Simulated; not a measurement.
**One shape, several levels: Si2 (disilicon)**

We compute a comparison of 3 runs (U-r2SCAN0/6-31G, UPBE0/6-31G, UCCSDT/6-31G) of Si2 (disilicon). 

The calculation is run with an electronic-structure code.

65 further runs of the same task are left out: 32 that didn't finish, 33 set aside as unsound or not needed.

**What is known from experiment.**

Disilicon, Si₂: bond, vibration and ionisation of the free molecule

Si₂ has a triplet ground state, X ³Σg⁻, in which a filled σ orbital and two unpaired electrons in the bonding π orbitals together make up roughly a double bond. Reference works put its equilibrium length at 2.24 Å [2], 2.245 Å [3] and 2.25 Å [4], which agree within rounding. The harmonic frequency ωe of the same state is compiled as 510.9 cm⁻¹ [2] and 511.0 cm⁻¹ [4], from spectroscopic data.

The strength of the bond is less settled: the compiled dissociation energies are 314 kJ/mol [5] and 78.1 kcal/mol [6], the second being higher by about 13 kJ/mol. It also lies above the usual value of about 310 kJ/mol, to which the first is close. A dissociation energy taken at zero kelvin, from the lowest vibrational level to ground-state atoms, is smaller than the well depth from a calculation without spin-orbit coupling by about 7 kJ/mol, of which zero-point motion makes up about 3 and the spin-orbit lowering of the two atoms about 4.

Removing one electron from the dimer takes 7.92 eV, a compiled first ionisation potential [1].

Two excited states are represented by compiled frequencies from electronic absorption of matrix-isolated molecules. The D ³Πu state has ωe = 530 cm⁻¹, for silicon vapour trapped in neon or argon [7], slightly above the ground-state frequency. The H ³Σu⁻ state has only 260 cm⁻¹, at 14 K in a matrix where silane had been photolysed [7], which points to a much softer bond.

Sources

[1] a printed reference work, on ionic radii, ionisation potentials and electron affinities
[2] a printed reference work, on molecular orbitals and spectroscopic parameters of dimers
[3] a printed reference work, on spectroscopic constants of diatomic molecules
[4] a printed reference work, on spectroscopic constants of diatomic molecules
[5] a printed reference work, on melting points, boiling points and bond dissociation energies
[6] a printed reference work, on polar covalent bond energies of small molecules
[7] a printed reference work, on spectra of matrix-isolated diatomic molecules

This is context; the session makes no direct comparison.

### Step 1. The system as given

Si2: 2 atoms, total charge 0, spin state triplet. As SMILES, `[Si]=[Si]`. The Si2–Si1 distance was set to 3.261 Å, away from the relaxed value.

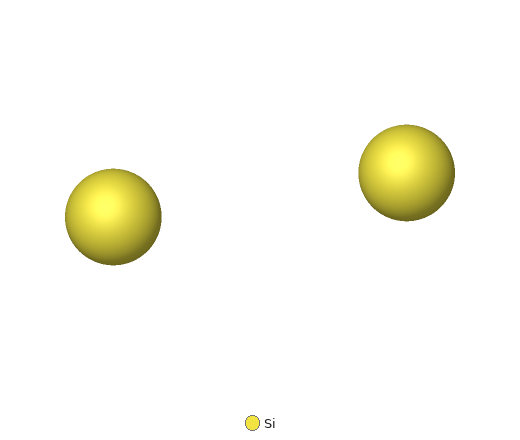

The structure, seen from a chosen angle (silicon yellow).

### Step 2. The energy at U-r2SCAN0/6-31G (run 1)

Input file run.yaml:

```yaml
crystal:
  periodic: [false, false, false]
  atoms:
    - {symbol: Si, position_ang: [0.000000, 0.000000, -1.087090]}
    - {symbol: Si, position_ang: [0.000000, 0.000000, 2.174210]}
basis:
  gaussian:
    orbitals: 6-31G
magnetization:
  spin_polarized: true
  initial_magnetization: 2
hamiltonian:
  xc: {name: r2SCAN0}
accuracy: high
```

Started as:

```
$ dft run run.yaml --threads 1 --pin off --max-ram 2610MiB --events-out events.jsonl --progress --plain --runs-dir runs
```

Log:

```text
Warning: RAYON_NUM_THREADS=1 ignored (pool sized by the plan → 1); use --threads N
Functional definition: r2SCAN0
  name "r2SCAN0"
  parameter a = 0.25
  parameter k0 = 0.174
  parameter k1 = 0.065
  parameter a1 = 4.9479
  exchange = (1 - a)*r2scan_x(k0 = k0, k1 = k1, a1 = a1) + a*exact_x
  correlation = r2scan_c
499 factors; integrals over basis functions are off by at most 3.5e-9 eV
mean field evaluation 1: about -15746.0395 eV, gradient 1.6e0 eV
mean field evaluation 2: about -15746.0767 eV, gradient 4.4e-1 eV
mean field evaluation 4: about -15746.0787 eV, gradient 1.1e-1 eV
mean field evaluation 8: about -15746.0790 eV, gradient 1.7e-2 eV
mean field evaluation 16: about -15746.0790 eV, gradient 6.2e-7 eV
mean field evaluation 32: about -15746.0903 eV, gradient 1.2e-1 eV
mean field evaluation 64: about -15746.0951 eV, gradient 5.2e-3 eV
mean field evaluation 96: about -15746.1414 eV, gradient 2.9e-1 eV
mean field -15746.15381324 eV, -578.6604795100 hartree, gradient 2.3e-8 eV, S^2 2.238706; 7 other end points of the search recorded, 0 dependent functions left out
reference -15746.15381564 eV, -578.6604795985 hartree; 15, 13 occupied and 11, 13 virtual orbitals, 499 factors
Total energy: -15746.15381564 eV, -578.6604795985 hartree
```

Run time: 25 s. Hardware: 1 thread of Arm Neoverse V1, shared host; peak memory 0.2 GiB.

### Step 3. A single-point energy at UPBE0/6-31G (run 2)

Input file job.yaml:

```yaml
crystal:
  periodic: [false, false, false]
  atoms:
    - {symbol: Si, position_ang: [0.000000, 0.000000, -1.087090]}
    - {symbol: Si, position_ang: [0.000000, 0.000000, 2.174210]}
basis:
  gaussian: {orbitals: 6-31G}
hamiltonian: {xc: {name: PBE0}}
magnetization: {spin_polarized: true, initial_magnetization: 2}
accuracy: high
```

Started as:

```
$ dft run job.yaml --threads 1 --pin off --max-ram 2610MiB --events-out events.jsonl --progress --plain --runs-dir runs
```

Log:

```text
Warning: RAYON_NUM_THREADS=1 ignored (pool sized by the plan → 1); use --threads N
Functional definition: PBE0
  name "PBE0"
  parameter a = 0.25
  parameter kappa = 0.804
  parameter beta = 0.06672455060314922
  exchange = (1 - a)*pbe_x(kappa = kappa, mu = beta*pi^2/3) + a*exact_x
  correlation = pbe_c(beta = beta)
499 factors; integrals over basis functions are off by at most 3.5e-9 eV
mean field evaluation 1: about -15741.3716 eV, gradient 1.5e0 eV
mean field evaluation 2: about -15741.4025 eV, gradient 4.5e-1 eV
mean field evaluation 4: about -15741.4049 eV, gradient 6.7e-2 eV
mean field evaluation 8: about -15741.4050 eV, gradient 1.5e-4 eV
mean field evaluation 16: about -15741.4050 eV, gradient 1.9e-7 eV
mean field evaluation 32: about -15741.4380 eV, gradient 3.2e-2 eV
mean field evaluation 64: about -15741.1627 eV, gradient 7.9e-3 eV
mean field -15741.43802942 eV, -578.4871776512 hartree, gradient 4.6e-8 eV, S^2 2.000678; 10 other end points of the search recorded, 0 dependent functions left out
reference -15741.43803116 eV, -578.4871777154 hartree; 15, 13 occupied and 11, 13 virtual orbitals, 499 factors
Total energy: -15741.43803116 eV, -578.4871777154 hartree
```

Wall time 6.3 s (1 thread of Arm Neoverse V1, shared host); peak memory 0.12 GiB.

### Step 4. The energy at UCCSDT/6-31G (run 3)

Input file run.yaml:

```yaml
crystal:
  periodic: [false, false, false]
  atoms:
    - {symbol: Si, position_ang: [0.000000, 0.000000, -1.087090]}
    - {symbol: Si, position_ang: [0.000000, 0.000000, 2.174210]}
basis:
  gaussian: {orbitals: 6-31G}
magnetization: {spin_polarized: true, initial_magnetization: 2}
correlation: {method: ccsdt, frozen_orbitals: {Si: 5}}
accuracy: high
scf: {omitted_lower_state_checks: [cluster_reference, increment]}
```

Started as:

```
$ dft run run.yaml --threads 1 --pin off --max-ram 2610MiB --events-out events.jsonl --progress --plain --runs-dir runs
```

Log:

```text
Warning: RAYON_NUM_THREADS=1 ignored (pool sized by the plan → 1); use --threads N
[... 32 lines left out ...]
10 core orbitals not correlated: weight in the atoms' cores, before any rotation towards them, 1.000 or more for the frozen orbitals, at most 0.000 for the correlated occupied ones
[... 91 lines left out ...]
Total energy: -15720.79073988 eV, -577.7284037559 hartree
Checks for a lower state left out: cluster_reference, increment
```

It took 6.6 s on 1 thread of Arm Neoverse V1, shared host.

### Step 5. All runs side by side

```
run            level  frozen core orbitals  energy (Eh)   ⟨S²⟩  wall time
  1  U-r2SCAN0/6-31G                     –  -578.660480  2.239       25 s
  2      UPBE0/6-31G                     –  -578.487178  2.001      6.3 s
  3     UCCSDT/6-31G                    10  -577.728404  2.978      6.6 s
```

### Step 6. What came out

| quantity | value |
| --- | --- |
| run 3: total energy | -577.72840 Eh |
| run 3: correlation energy (10 core orbitals frozen) | -76.3 mEh |
| run 3: ⟨S²⟩ of the reference determinant | 2.978 |
| run 3: T1 diagnostic | 0.128 |

What this shows: Totals of different functionals can't be ranked against each other. Spin contamination of the reference: run 3 ⟨S²⟩ = 2.98, run 1 ⟨S²⟩ = 2.24. Where it is this large, the reference is a mixture of spin states, and values that rest on it are in doubt. All runs together took 38 s, the longest 25 s.
